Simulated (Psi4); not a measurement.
# Two attempts at triplet SiH4

Aim: energy and forces of triplet SiH4 at USVWN5/cc-pVTZ.

The results are computed with Psi4 1.11.

2 further runs of the same task are left out: 2 that didn't finish.

**What is known from experiment.**

All values here are for the gas-phase molecule and come from reference works, so they suit general comparison rather than fine tests. The Si–H bond length is given as 1.480 ± 0.005 Å [3], with 1.479 Å [1] and 1.481 Å [2] beside it.

The vibrational fundamentals include the symmetric stretch ν₁ (a₁) at 2187.0 cm⁻¹, the antisymmetric stretch ν₃ (t₂) at 2190.6 cm⁻¹ and the bend ν₄ (t₂) at 914.2 cm⁻¹ [7]. Anharmonicity puts the observed stretches roughly 80 cm⁻¹ below harmonic frequencies, far more than the gap between the two.

The standard enthalpy of formation of the gas is 34.3 kJ/mol [4]; another compilation gives 8.2 kcal/mol at 298.15 K [6], which is the same value within rounding. Relative to a static reaction energy from solid silicon and H₂, zero-point motion raises the enthalpy by about 20 kJ/mol, and thermal terms at room temperature lower it by about 10 kJ/mol.

The first ionisation energy is 11.00 ± 0.02 eV [10]. This corresponds to the adiabatic threshold; vertical ionisation lies more than 1 eV higher, because the cation distorts strongly from the tetrahedral shape.

For the Si 2p core level, Rydberg series limits in soft X-ray absorption lie at 107.2 eV (2p₃/₂) and 107.8 eV (2p₁/₂) [9]. The difference of 0.6 eV is the spin-orbit splitting. Photoelectron spectroscopy gives a Si 2p binding energy of 107.1 eV [12], slightly below both limits.

Gas-kinetic measurements give Arrhenius activation energies for hydrogen abstraction. For attack by CF₃ they are 4.9 kcal/mol with SiH₄ and 6.0 kcal/mol with SiD₄; for CH₃ they are 6.9 and 8.2 kcal/mol [8]. Deuteration thus raises the activation energy by 1.1 and 1.3 kcal/mol, in the direction expected from the lower zero-point energy of the Si–D bond. These are fitted rate parameters, not classical barrier heights.

The remaining values are less secure. The bend ν₂ (e) is listed at 974.6 cm⁻¹ [7], a little above the usual value of about 970 cm⁻¹. Stretching frequencies of 2180 cm⁻¹ (symmetric) and 2183 cm⁻¹ (antisymmetric) [1] are old and several cm⁻¹ too low. A formation enthalpy of 30.54 kJ/mol [5] is likewise an older figure, below the now usual 34 kJ/mol. The average dipole polarizability of 5.44 × 10⁻²⁴ cm³ [11] is unusually high, the usual value being about 4.8 × 10⁻²⁴ cm³.

Sources

[1] a printed reference work, on XH stretching frequencies of simple hydrides
[2] a printed reference work, on equilibrium geometries of small hydride molecules
[3] a printed reference work, on bond lengths and angles of inorganic molecules
[4] a printed reference work, on standard thermodynamic data of inorganic substances
[5] a printed reference work, on standard thermochemical data of inorganic and organic substances
[6] a printed reference work, on standard thermochemical properties of inorganic compounds
[7] a printed reference work, on vibrational frequencies of small polyatomic molecules
[8] a printed reference work, on gas-phase hydrogen abstraction by radicals from silanes
[9] a printed reference work, on synchrotron absorption and photoionization spectroscopy of molecules
[10] a printed reference work, on ionisation energies of gas-phase atoms and small molecules
[11] a printed reference work, on average electric dipole polarizabilities of molecules
[12] a printed reference work, on core-level binding energies from photoelectron spectroscopy

This is context; the session makes no direct comparison.

## (1) Starting point

SiH4: 5 atoms, total charge 0, spin state triplet. As SMILES of the parent species, `[SiH4]`. The coordinates come from a PBE0-D4/def2-TZVP relaxation. That shape belongs to the parent species and isn't relaxed for this state.

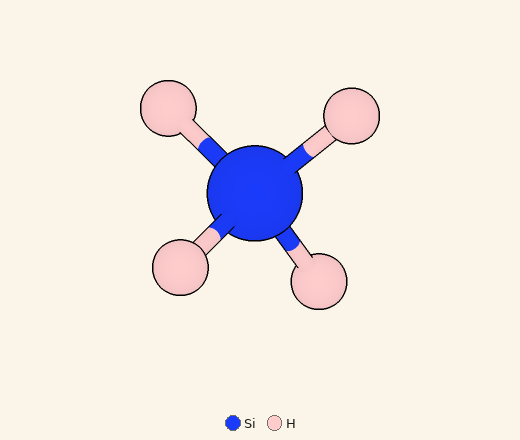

Viewed from a chosen angle; silicon blue, hydrogen pink.

## (2) The input as first written

Contents of h4si.in:

```
memory 1600 mb

molecule m {
  0 3
  Si     0.00000000     0.00000000    -0.00018897
  H      1.82849900    -1.30088746     1.68355700
  H     -2.51522547     0.08484870     1.23966034
  H     -0.19861022    -1.39896425    -2.42376273
  H      0.88533669     2.61500301    -0.49926564
  units bohr
  symmetry c1
}

set basis cc-pVTZ
set reference uks
set puream true
set e_convergence 1e-09
set d_convergence 1e-06
set scf_type pk
set dft_radial_points 99
set dft_spherical_points 590
set maxiter 100
set mom_start 5

e_tot, wfn = gradient('scf', dft_functional={"name": "SVWN5", "x_functionals": {"LDA_X": {}}, "c_functionals": {"LDA_C_VWN": {}}}, return_wfn=True)
oeprop(wfn, 'LOWDIN_CHARGES', 'WIBERG_LOWDIN_INDICES', 'QUADRUPOLE', title='SCF')
```

Launch:

```
$ psi4 -n 1 h4si.in h4si.out
```

h4si.out:

```text
Psi4 1.11 release

gradient() will perform analytic gradient computation.

   => Loading Basis Set <=

    Name: CC-PVTZ
    Role: ORBITAL
    Keyword: BASIS

         ---------------------------------------------------------
                                   SCF
                              UKS Reference
                        1 Threads,   1525 MiB Core
         ---------------------------------------------------------

  ==> Geometry <==

    Molecular point group: c1
    Full point group: C1

    Geometry (in Bohr), charge = 0, multiplicity = 3:

[... 135 lines left out ...]
                        Total Energy        Delta E     RMS |[F,P]|
[... 4 lines left out ...]
   @UKS iter   3:  -290.32816285578201   -1.93334e-01   2.15944e-03 ADIIS/DIIS
[... 3 lines left out ...]
   @UKS iter   7:  -290.35157516203139   -2.61206e-02   1.17613e-03 ADIIS/DIIS/MOM
[... 4 lines left out ...]
   @UKS iter  92:  -275.83731863261107   -5.77543e+00   1.14126e-02 ADIIS/DIIS/MOM
[... 3 lines left out ...]
   @UKS iter  96:  -275.43778062969250    7.11854e-01   6.81009e-03 ADIIS/DIIS/MOM
[... 3 lines left out ...]
   @UKS iter 100:  -279.99581369250950    5.33617e-01   4.42063e-03 ADIIS/DIIS/MOM
[... 1 line left out ...]
PsiException: Could not converge SCF iterations in 100 iterations.

  Failed to converge.

psi4.driver.p4util.exceptions.SCFConvergenceError: Could not converge SCF iterations in 100 iterations.

Printing out the relevant lines from the Psithon --> Python processed input file:
    core.set_global_option("SCF_TYPE", "pk")
    core.set_global_option("DFT_RADIAL_POINTS", 99)
    core.set_global_option("DFT_SPHERICAL_POINTS", 590)
    core.set_global_option("MAXITER", 100)
    core.set_global_option("MOM_START", 5)
--> e_tot, wfn = gradient('scf', dft_functional={"name": "SVWN5", "x_functionals": {"LDA_X": {}}, "c_functionals": {"LDA_C_VWN": {}}}, return_wfn=True)
    oeprop(wfn, 'LOWDIN_CHARGES', 'WIBERG_LOWDIN_INDICES', 'QUADRUPOLE', title='SCF')

!-------------------------------------------------------!
!                                                       !
!  Could not converge SCF iterations in 100 iterations. !
!                                                       !
!-------------------------------------------------------!

    Psi4 run time: 0:01:11.17
```

Run time: 72 s. Hardware: 1 thread of AMD EPYC 9R45 (Zen 5), shared host; peak memory 0.71 GiB.

## (3) Reading the log

No converged result was reached.

The log says `Could not converge SCF iterations in 100 iterations.`. In place of `set mom_start 5` the sound input has `set soscf true`, `set soscf_start_convergence 0.001`. These settings are changed for another try; the log doesn't prove which change is needed.

## (4) Try two

Edit h4si.in of step 2 so:

```diff
@@ -22,3 +22,4 @@
 set maxiter 100
-set mom_start 5
+set soscf true
+set soscf_start_convergence 0.001
```

Launch:

```
$ psi4 -n 1 h4si.in h4si.out
```

h4si.out, cut to the lines that bear on the results:

```text
[...]
  Running in c1 symmetry.
[...]
  Nuclear repulsion =   21.270588284971325
[...]
  Multiplicity = 3
[...]
  Nalpha       = 10
  Nbeta        = 8
[...]
    Number of basis functions: 90
[...]
   @UKS iter   1:  -290.27762474171084    9.09730e-02   4.15572e-03 DIIS/ADIIS
[...]
   @UKS iter  45:  -290.37118020879427   -7.58178e-10   1.74593e-07 SOKS, nmicro=conv
[...]
   @S^2 Observed:                2.006518510E+00
[...]
  @UKS Final Energy:  -290.37118020879427
   => Energetics <=
    Nuclear Repulsion Energy =             21.2705882849713248
    One-Electron Energy =                -444.7456057416329713
    Two-Electron Energy =                 154.1456999284196172
    DFT Exchange-Correlation Energy =     -21.0418626805522244
    Empirical Dispersion Energy =           0.0000000000000000
    VV10 Nonlocal Energy =                  0.0000000000000000
    Total Energy =                       -290.3711802087942715
[...]
  -Total Gradient:
     Atom            X                  Y                   Z
    ------   -----------------  -----------------  -----------------
       1        0.025222151371    -0.025951318583    -0.019133817641
       2       -0.025171754590     0.017153627301    -0.029862549950
       3        0.007942826104     0.009895030780     0.001931506727
       4        0.002726307429     0.002709635678     0.028735775120
       5       -0.010719512171    -0.003807384958     0.018329132524
[...]
 Multipole Moments:
 ------------------------------------------------------------------------------------
     Multipole            Electronic (a.u.)      Nuclear  (a.u.)        Total (a.u.)
 ------------------------------------------------------------------------------------
 L = 1.  Multiply by 2.5417464519 to convert [e a0] to [Debye]
 Dipole X            :         -0.2928218            0.0000000           -0.2928218
 Dipole Y            :          0.0863378            0.0000000            0.0863378
 Dipole Z            :         -1.2912789            0.0004094           -1.2908695
 Magnitude           :                                                    1.3264776
 L = 2.  Multiply by 1.3450342976 to convert [e a0^2] to [Debye ang]
 Quadrupole XX       :        -26.2490582           10.4930348          -15.7560234
 Quadrupole XY       :          2.4419178            0.0009217            2.4428395
[...]
```

Wall time 4 min (1 thread of AMD EPYC 9R45 (Zen 5), shared host); peak memory 0.71 GiB.

## (5) Summary of results

At USVWN5/cc-pVTZ:

| quantity | value |
| --- | --- |
| total energy | -290.37118 Eh |
| dipole moment | 3.37 D |
| HOMO energy (highest over α and β) | -1.10 eV |
| ⟨S²⟩ | 2.007 |
| largest force on an atom | 2.194 eV/Å |
